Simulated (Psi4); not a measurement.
**KF (SMILES [F][K]) at wB97X-V/def2-TZVPP**

What is the energy change on altering one bond length of KF at wB97X-V/def2-TZVPP? 

The results are computed with Psi4 1.11.

1 further run of the same task is left out (set aside as unsound or not needed).

**What is known from experiment.**

Gaseous potassium fluoride: measured values for comparison with calculation

These values describe the free diatomic molecule KF, not the rock-salt solid, and all come from reference works.

The equilibrium bond length is 217.2 pm [3]. As an Re value, it can be set directly against the minimum of a computed potential curve.

The electric dipole moment is given as 28.68 × 10⁻³⁰ C m [3] and as 8.60 D [4]. The two are the same to the precision quoted, and they test how well a calculation describes charge transfer and polarisation of the ions.

The stretching frequency is 426.0 cm⁻¹ [3]. The source calls it a fundamental, but it is probably the harmonic constant ωe, which is the value to set against a harmonic calculation. The fundamental of this molecule lies lower than ωe by roughly 5 cm⁻¹.

For dissociation into neutral gaseous atoms, the bond energy at 298 K is 118.1 kcal/mol [1], a figure also given simply as the K–F bond energy [2]. A De of 490 kJ/mol, again to neutral atoms, lies about 4 kJ/mol lower after conversion [3]. A computed energy for separation into K⁺ and F⁻ is a different quantity.

The enthalpy of formation of the gas from the elements at 298.15 K is −77.2 kcal/mol [5]. This is an old compiled value, better suited to a consistency check than to a fine test of a thermochemical method.

Sources

[1] a printed reference work, on bond dissociation energies of gaseous molecules
[2] a printed reference work, on lone pairs, electronegativity and diatomic bond energies
[3] a printed reference work, on ionic bonding in gas-phase alkali halide molecules
[4] a printed reference work, on bond lengths and dipole moments of small molecules
[5] a printed reference work, on thermodynamic tables of gaseous halides and elements

The runs below aren't set against these values.

### 1 The molecule

KF: 2 atoms, total charge 0, spin state singlet. SMILES: `[F][K]`. The shape is that of a PBE0-D4/def2-TZVP optimisation.

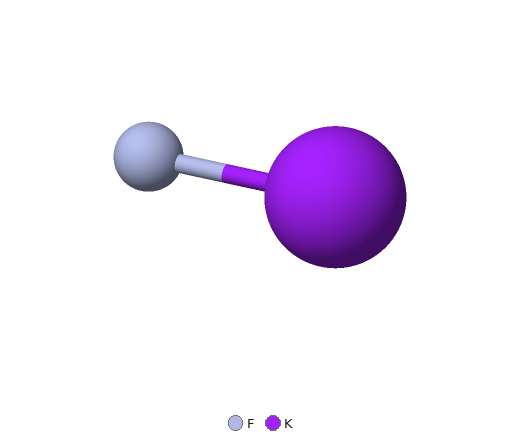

Viewed from a chosen angle; fluorine light blue, potassium purple.

### 2 A single-point energy at wB97X-V/def2-TZVPP

fk.py reads:

```python
import psi4

psi4.set_memory(1600000000)
psi4.set_num_threads(1)
psi4.set_output_file('run.log', False)

geom = psi4.geometry("""
F      0.946100    -0.362400     0.470400
K     -0.916600     0.302200    -0.466300
symmetry c1
no_reorient
no_com
""")

psi4.set_options({
    'basis': 'def2-TZVPP',
    'puream': True,
    'e_convergence': 1e-09,
    'd_convergence': 1e-08,
    'scf_type': 'pk',
    'dft_radial_points': 99,
    'dft_spherical_points': 590,
})

E, wfn = psi4.energy('WB97X-V', return_wfn=True)
print('E =', round(E, 9))
```

On the command line:

```sh
$ python fk.py
```

run.log:

```text
[...]
  Running in c1 symmetry.
[...]
  Nuclear repulsion =   41.351007926764666
[...]
  Multiplicity = 1
[...]
  Nalpha       = 14
  Nbeta        = 14
[...]
    Number of basis functions: 64
[...]
   @RKS iter   1:  -699.58462059511294   -4.91758e-01   1.02644e-02 ADIIS/DIIS
[...]
   @RKS iter  11:  -699.73989882103831   -9.20863e-12   4.17575e-09 DIIS
[...]
    Orbital Energies [Eh]
    ---------------------
    Doubly Occupied:
       1A   -129.739224     2A    -24.525225     3A    -13.276392
       4A    -10.612175     5A    -10.612175     6A    -10.611144
       7A     -1.484602     8A     -1.059862     9A     -0.840456
      10A     -0.840456    11A     -0.826031    12A     -0.324645
      13A     -0.324524    14A     -0.324524
[...]
  @RKS Final Energy:  -699.73989882103831
   => Energetics <=
    Nuclear Repulsion Energy =             41.3510079267646660
    One-Electron Energy =               -1048.8522789336195729
    Two-Electron Energy =                 340.7503454301370880
    DFT Exchange-Correlation Energy =     -33.1085410512478404
    Empirical Dispersion Energy =           0.0000000000000000
    VV10 Nonlocal Energy =                  0.1195678069273007
    Total Energy =                       -699.7398988210384232
[...]
 Multipole Moments:
 ------------------------------------------------------------------------------------
     Multipole            Electronic (a.u.)      Nuclear  (a.u.)        Total (a.u.)
 ------------------------------------------------------------------------------------
 L = 1.  Multiply by 2.5417464519 to convert [e a0] to [Debye]
 Dipole X            :         13.9217038          -16.8195074           -2.8978036
 Dipole Y            :         -3.6529801            4.6868987            1.0339187
 Dipole Z            :          7.2848372           -8.7420620           -1.4572248
 Magnitude           :                                                    3.4043733
[...]
```

On the terminal:

```text
E = -699.739898821
```

Run time: 20 s. Hardware: 1 thread of Intel Xeon Platinum 8259CL at 2.50GHz (Skylake/Cascade Lake), shared host; peak memory 0.45 GiB.

### 3 The distorted shape, same level

calc.dat reads:

```
memory 1.6 GB

molecule {
  0 1
  F      2.436278    -0.894086     1.219769
  K     -0.916600     0.302200    -0.466300
  symmetry c1
  no_reorient
  no_com
}

set basis def2-TZVPP
set reference rks
set puream true
set e_convergence 1e-09
set d_convergence 1e-08
set scf_type pk
set dft_radial_points 99
set dft_spherical_points 590

energy('wb97x-v')
```

On the command line:

```sh
$ psi4 -n 1 calc.dat calc.out
```

calc.out:

```text
[...]
  Running in c1 symmetry.
[...]
  Nuclear repulsion =   22.972659728678718
[...]
  Multiplicity = 1
[...]
  Nalpha       = 14
  Nbeta        = 14
[...]
    Number of basis functions: 64
[...]
   @RKS iter   1:  -699.49486745661602   -4.75299e-01   1.02661e-02 DIIS/ADIIS
[...]
   @RKS iter  13:  -699.65313104010340   -3.18323e-12   5.27603e-09 DIIS
[...]
    Orbital Energies [Eh]
    ---------------------
    Doubly Occupied:
       1A   -129.843938     2A    -24.431880     3A    -13.382423
       4A    -10.717865     5A    -10.717865     6A    -10.717569
       7A     -1.587866     8A     -0.951903     9A     -0.940285
      10A     -0.940285    11A     -0.936578    12A     -0.225825
      13A     -0.224670    14A     -0.224670
[...]
  @RKS Final Energy:  -699.65313104010340
   => Energetics <=
    Nuclear Repulsion Energy =             22.9726597286787175
    One-Electron Energy =               -1011.0612723464106466
    Two-Electron Energy =                 321.3854991402309338
    DFT Exchange-Correlation Energy =     -33.0711266413507161
    Empirical Dispersion Energy =           0.0000000000000000
    VV10 Nonlocal Energy =                  0.1211090787482732
    Total Energy =                       -699.6531310401032897
[...]
 Multipole Moments:
 ------------------------------------------------------------------------------------
     Multipole            Electronic (a.u.)      Nuclear  (a.u.)        Total (a.u.)
 ------------------------------------------------------------------------------------
 L = 1.  Multiply by 2.5417464519 to convert [e a0] to [Debye]
 Dipole X            :        -14.2662608            8.5247473           -5.7415135
 Dipole Y            :          6.4043058           -4.3557696            2.0485362
 Dipole Z            :         -6.8901049            4.0028576           -2.8872473
 Magnitude           :                                                    6.7451964
[...]
```

It took 24 s on 1 thread of Intel Xeon Platinum 8259CL at 2.50GHz (Skylake/Cascade Lake), shared host; peak memory 0.43 GiB.

### 4 What came out

At wB97X-V/def2-TZVPP:

| quantity | value |
| --- | --- |
| first shape: total energy | -699.73990 Eh |
| first shape: dipole moment | 8.65 D |
| first shape: HOMO energy | -8.83 eV |
| first shape: LUMO energy | 0.03 eV |
| first shape: HOMO–LUMO gap | 8.86 eV |
| distorted shape: total energy | -699.65313 Eh |
| distorted shape: dipole moment | 17.14 D |
| distorted shape: HOMO energy | -6.11 eV |
| distorted shape: LUMO energy | -0.98 eV |
| distorted shape: HOMO–LUMO gap | 5.14 eV |
| energy change with the F1–K2 bond stretched from 2.188 to 3.939 Å | 2.361 eV |

In words: With the F1–K2 bond stretched from 2.188 to 3.939 Å the energy rises by 2.36 eV (228 kJ/mol). The first shape isn't relaxed at this level, so the change isn't measured from a minimum.
